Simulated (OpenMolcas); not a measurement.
# A workflow on P2 (diphosphorus)

Aim: a single-point energy (UHF/STO-3G), then the energy (CASSCF(6,6)/STO-3G), then the energy (CASPT2(6,6)/STO-3G), then the energy (SC-NEVPT2(6,6)/STO-3G) of P2 (diphosphorus). 

The calculation is run with OpenMolcas 26.06.

6 further runs of the same task are left out: 5 that didn't finish, 1 set aside as unsound or not needed.

**Experimental background.**

Diphosphorus, P₂: measured properties of the free molecule

All the values here are for P₂ in the gas and are taken from reference works.

Spectroscopy gives the geometry and the vibration of the molecule in its electronic ground state, X ¹Σg⁺. Ultraviolet spectroscopy puts the equilibrium P–P distance at 1.8931 Å [8]. Other compiled equilibrium distances are 1.8939 Å [5] and 1.89 Å [7], so the two more closely quoted lengths differ by 0.0008 Å. The harmonic vibrational constant ωₑ is given as 780.89 cm⁻¹ [5] and 780.8 cm⁻¹ [7]. Both are harmonic constants, to be compared with a calculated harmonic frequency; the observed fundamental lies a few cm⁻¹ lower because the bond is anharmonic.

Ionisation of the neutral molecule requires 10.53 eV [9] or 10.56 eV [7], a difference of 0.03 eV.

For dissociation into two phosphorus atoms, the energy D₀ of the ground state is 5.031 eV [5]. A second compilation gives a dissociation energy of 5.03 eV [6], and a third gives a P–P bond energy of 117 kcal/mol [4], or about 5.1 eV. D₀ is counted from the lowest vibrational level, so the well depth from a static calculation has to be reduced by the zero-point energy, about 0.05 eV, before the two are compared.

Thermochemical data give the enthalpy of formation of the gas from white phosphorus. The compiled values are 144.0 ± 2 kJ/mol at 298.15 K [3] and 143.65 ± 2.1 kJ/mol [1], which agree well within their uncertainties. An older value, 33.82 kcal/mol at 298.15 K [2], is lower by roughly 2 kJ/mol. White phosphorus is not the most stable form of the element, and a calculation that takes black phosphorus as its reference should give a larger enthalpy of formation.

Sources

[1] a printed reference work, on standard thermodynamic properties of minerals and elements
[2] a printed reference work, on heats and free energies of formation of compounds
[3] a printed reference work, on standard thermochemical values of elements and compounds
[4] a printed reference work, on lone pairs, electronegativity and diatomic bond energies
[5] a printed reference work, on spectroscopic constants of diatomic molecules
[6] a printed reference work, on electron affinities and diatomic molecule dissociation energies
[7] a printed reference work, on atomic polarizabilities and spectroscopic constants of diatomic molecules
[8] a printed reference work, on gas-phase molecular structures of inorganic molecules
[9] a printed reference work, on ionic radii, ionisation potentials and electron affinities

The runs below aren't set against these values.

## 1. Starting point

The species is P2 (2 atoms), meant as a singlet with charge 0. SMILES: `P#P`. The P1–P2 distance was set to 4.734 Å, away from the relaxed value.

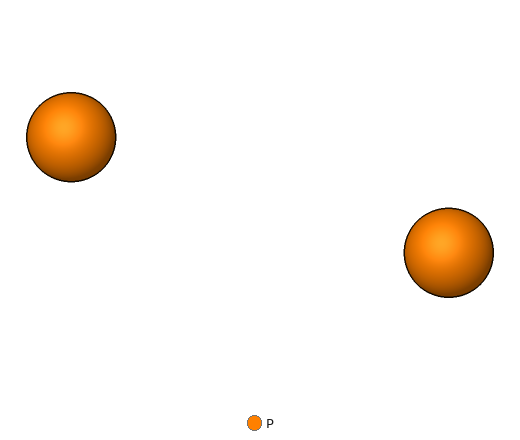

The structure, seen from a chosen angle (phosphorus orange).

## 2. The energy at UHF/STO-3G (run 1)

Contents of struct.xyz:

```xyz
2

P      0.000000     0.000000    -2.840100
P      0.000000     0.000000     1.893400
```

Contents of step1.input:

```
* P2 Hartree-Fock
>>> EXPORT MOLCAS_PRINT=2

&GATEWAY
  BASLIB=$CurrDir
  COORD=struct.xyz
  BASIS=STO-3G
  GROUP=NoSym

&SEWARD

&SCF
  UHF
  SCRAMBLE=0.25
  PRORBITALS=1 1
```

The basis set STO-3G is read from a file made from the Basis Set Exchange's data (not shown).

Run with:

```bash
$ export MOLCAS_MEM=1860
$ pymolcas step1.input > step1.log
```

The log of the run:

```text
--- Start Module: gateway ---
[...]
--- Stop Module: gateway /rc=_RC_ALL_IS_WELL_ ---
--- Start Module: seward ---
[...]
      Basis functions           18
--- Stop Module: seward /rc=_RC_ALL_IS_WELL_ ---
--- Start Module: scf ---
[...]
       Convergence after  17 Iterations
[...]
::    Total SCF energy                               -673.6176104004
[...]
      Total spin, S                                     1.3027465549
[...]
      Total electronic charge=   30.000000
      Total            charge=   -0.000000
[...]
      Dipole Moment (debye):
      Origin of the operator (angstrom)=    0.0000    0.0000   -0.4734
                   X=  1.0010E-05               Y= -3.3156E-05               Z= -1.8073E-06           Total=  3.4681E-05
      Quadrupole Moment (debye*angstrom):
[...]
--- Stop Module: scf /rc=_RC_ALL_IS_WELL_ ---
[...]
```

Wall time 1.8 s (1 thread of Arm Neoverse V1, shared host); peak memory 0.37 GiB.

## 3. A single-point energy at CASSCF(6,6)/STO-3G (run 2)

struct.xyz is that of step 2.

Contents of step2.input:

```
&GATEWAY
  BasLib
  $CurrDir
  Coord
  struct.xyz
  Basis
  STO-3G
  Group
  NoSym

&SEWARD

&RASSCF
  FileOrb
  $CurrDir/step1.UnaOrb
  Spin
  1
  Nactel
  6 0 0
  Inactive
  12
  Ras2
  6
  OrbListing
  Nothing
  OrbAppear
  Compact
```

The basis set STO-3G is read from a file made from the Basis Set Exchange's data (not shown).

Run with:

```bash
$ export MOLCAS_MEM=1860
$ pymolcas step2.input > step2.log
```

The log of the run:

```text
--- Start Module: gateway ---
[...]
--- Stop Module: gateway /rc=_RC_ALL_IS_WELL_ ---
--- Start Module: seward ---
[...]
      Basis functions           18
--- Stop Module: seward /rc=_RC_ALL_IS_WELL_ ---
--- Start Module: rasscf ---
[...]
      Number of active orbitals                  6
[...]
      Spin quantum number                      0.0
[...]
      Active orbitals                            6
[...]
      Number of CSFs                           175
[...]
      Number of root(s) required                 1
[...]
      Convergence after  7 iterations
[...]
      printout of CI-coefficients larger than  0.05 for root  1
      energy=    -673.737555
      conf/sym  111111     Coeff  Weight
             1  222000  -0.25263 0.06382
            11  220200   0.25228 0.06365
            18  2udud0  -0.25228 0.06365
            26  u2du0d   0.25013 0.06257
            31  202020   0.25228 0.06365
            39  ud20ud  -0.25013 0.06257
[...]
      Natural orbitals and occupation numbers for root  1
      sym 1:   1.012108   1.000915   1.000915   0.999085   0.999085   0.987892
      ************************************************************************************************************************
      *                                                    Final results                                                     *
[...]
::    RASSCF root number  1 Total energy:   -673.73755474
[...]
      Total electronic charge=   30.000000
      Total            charge=   -0.000000
[...]
      Dipole Moment (debye):
      Origin of the operator (angstrom)=    0.0000    0.0000   -0.4734
                   X=  1.3488E-07               Y= -6.5760E-08               Z= -5.1765E-08           Total=  1.5873E-07
      Quadrupole Moment (debye*angstrom):
[...]
--- Stop Module: rasscf /rc=_RC_ALL_IS_WELL_ ---
[...]
```

Wall time 1.8 s (1 thread of Arm Neoverse V1, shared host); peak memory 0.37 GiB.

## 4. A single-point energy at CASPT2(6,6)/STO-3G (run 3)

struct.xyz is that of step 3.

Contents of step3.inp:

```
>>> EXPORT MOLCAS_PRINT=2

&GATEWAY
 BasLib = $CurrDir
 Coord = struct.xyz
 Basis = STO-3G
 Group = NoSym

&SEWARD

&RASSCF
 FileOrb = $CurrDir/step2.RasOrb
 Spin = 1
 Nactel = 6 0 0
 Inactive = 12
 Ras2 = 6
 OrbListing = Nothing
 OrbAppear = Compact

&CASPT2
 Imaginary = 0.1
 Frozen = 10
```

The basis set STO-3G is read from a file made from the Basis Set Exchange's data (not shown).

Run with:

```bash
$ export MOLCAS_MEM=1860
$ pymolcas step3.inp > step3.log
```

The log of the run:

```text
--- Start Module: gateway ---
[...]
--- Stop Module: gateway /rc=_RC_ALL_IS_WELL_ ---
[...]
      Basis functions           18
[...]
--- Start Module: rasscf ---
[...]
      Number of active orbitals                  6
[...]
      Spin quantum number                      0.0
[...]
      Active orbitals                            6
[...]
      Number of CSFs                           175
[...]
      Number of root(s) required                 1
[...]
      Convergence after  4 iterations
[...]
      printout of CI-coefficients larger than  0.05 for root  1
      energy=    -673.737555
      conf/sym  111111     Coeff  Weight
             1  222000  -0.25263 0.06382
            11  220200   0.25228 0.06365
            18  2udud0  -0.25228 0.06365
            26  u2du0d   0.25013 0.06257
            31  202020   0.25228 0.06365
            39  ud20ud  -0.25013 0.06257
[...]
      Natural orbitals and occupation numbers for root  1
      sym 1:   1.012108   1.000915   1.000915   0.999085   0.999085   0.987892
      ************************************************************************************************************************
      *                                                    Final results                                                     *
[...]
::    RASSCF root number  1 Total energy:   -673.73755474
[...]
      Total electronic charge=   30.000000
      Total            charge=   -0.000000
[...]
      Dipole Moment (debye):
      Origin of the operator (angstrom)=    0.0000    0.0000   -0.4734
                   X=  1.3488E-07               Y= -6.5760E-08               Z= -5.1765E-08           Total=  1.5873E-07
      Quadrupole Moment (debye*angstrom):
[...]
--- Stop Module: rasscf /rc=_RC_ALL_IS_WELL_ ---
--- Start Module: caspt2 ---
[...]
 ###    WARNING: User changed nr of frozen orbitals.                         ###
 ###############################################################################
[...]
      E2 (Variational):          -0.0000124795
      Total energy:            -673.7375672212
[...]
      Reference weight:           0.99999
[...]
::    CASPT2 Root  1     Total energy:   -673.73756722
[...]
--- Stop Module: caspt2 /rc=_RC_ALL_IS_WELL_ ---
[...]
```

Wall time 1.8 s (1 thread of Arm Neoverse V1, shared host); peak memory 0.37 GiB.

## 5. The energy at SC-NEVPT2(6,6)/STO-3G (run 4)

struct.xyz is that of step 4.

Contents of step4.inp:

```
* P2 NEVPT2

&GATEWAY
 BasLib=$CurrDir
 Coord=struct.xyz
 Basis=STO-3G
 Group=NoSym

&SEWARD

&RASSCF
 FileOrb=$CurrDir/step2.RasOrb
 Spin=1
 Nactel=6 0 0
 Inactive=12
 Ras2=6
 OrbListing=Nothing
 OrbAppear=Compact

&CASPT2
 SC-NEVPT2
 Frozen=10
```

The basis set STO-3G is read from a file made from the Basis Set Exchange's data (not shown).

Run with:

```bash
$ export MOLCAS_MEM=1860
$ pymolcas step4.inp > step4.log
```

The log of the run:

```text
--- Start Module: gateway ---
[...]
--- Stop Module: gateway /rc=_RC_ALL_IS_WELL_ ---
[...]
      Basis functions           18
[...]
--- Start Module: rasscf ---
[...]
      Number of active orbitals                  6
[...]
      Spin quantum number                      0.0
[...]
      Active orbitals                            6
[...]
      Number of CSFs                           175
[...]
      Number of root(s) required                 1
[...]
      Convergence after  4 iterations
[...]
      printout of CI-coefficients larger than  0.05 for root  1
      energy=    -673.737555
      conf/sym  111111     Coeff  Weight
             1  222000  -0.25263 0.06382
            11  220200   0.25228 0.06365
            18  2udud0  -0.25228 0.06365
            26  u2du0d   0.25013 0.06257
            31  202020   0.25228 0.06365
            39  ud20ud  -0.25013 0.06257
[...]
      Natural orbitals and occupation numbers for root  1
      sym 1:   1.012108   1.000915   1.000915   0.999085   0.999085   0.987892
      ************************************************************************************************************************
      *                                                    Final results                                                     *
[...]
::    RASSCF root number  1 Total energy:   -673.73755474
[...]
      Total electronic charge=   30.000000
      Total            charge=   -0.000000
[...]
      Dipole Moment (debye):
      Origin of the operator (angstrom)=    0.0000    0.0000   -0.4734
                   X=  1.3488E-07               Y= -6.5760E-08               Z= -5.1765E-08           Total=  1.5873E-07
      Quadrupole Moment (debye*angstrom):
[...]
--- Stop Module: rasscf /rc=_RC_ALL_IS_WELL_ ---
--- Start Module: caspt2 ---
[...]
 ###    WARNING: User changed nr of frozen orbitals.                         ###
 ###############################################################################
[...]
      E2 (Variational):          -0.0000089922
[...]
      E2 (Variational):          -0.0000089921
      Total energy:            -673.7375637338
[...]
      Reference weight:           1.00000
[...]
::    SC-NEVPT2 Root  1     Total energy:   -673.73756373
[...]
--- Stop Module: caspt2 /rc=_RC_ALL_IS_WELL_ ---
[...]
```

It took 1.8 s on 1 thread of Arm Neoverse V1, shared host; peak memory 0.37 GiB.

## 6. What came out

```
                                                    quantity          value
                             run 1, UHF/STO-3G: total energy  -673.61761 Eh
                            run 1, UHF/STO-3G: dipole moment         0.00 D
                              run 1, UHF/STO-3G: HOMO energy       -5.02 eV
                              run 1, UHF/STO-3G: LUMO energy        7.48 eV
                            run 1, UHF/STO-3G: HOMO–LUMO gap       12.50 eV
                                     run 1, UHF/STO-3G: ⟨S²⟩          3.000
                     run 2, CASSCF(6,6)/STO-3G: total energy  -673.73755 Eh
   run 2, CASSCF(6,6)/STO-3G: dipole moment (CASSCF density)         0.00 D
                     run 3, CASPT2(6,6)/STO-3G: total energy  -673.73757 Eh
   run 3, CASPT2(6,6)/STO-3G: dipole moment (CASSCF density)         0.00 D
                  run 4, SC-NEVPT2(6,6)/STO-3G: total energy  -673.73756 Eh
run 4, SC-NEVPT2(6,6)/STO-3G: dipole moment (CASSCF density)         0.00 D
```

**Reading.** ⟨S²⟩ (run 1, UHF/STO-3G) is 3.00 where a pure singlet has 0.00: the reference is spin-contaminated. The run (run 1, UHF/STO-3G) may have ended on a state above the lowest.
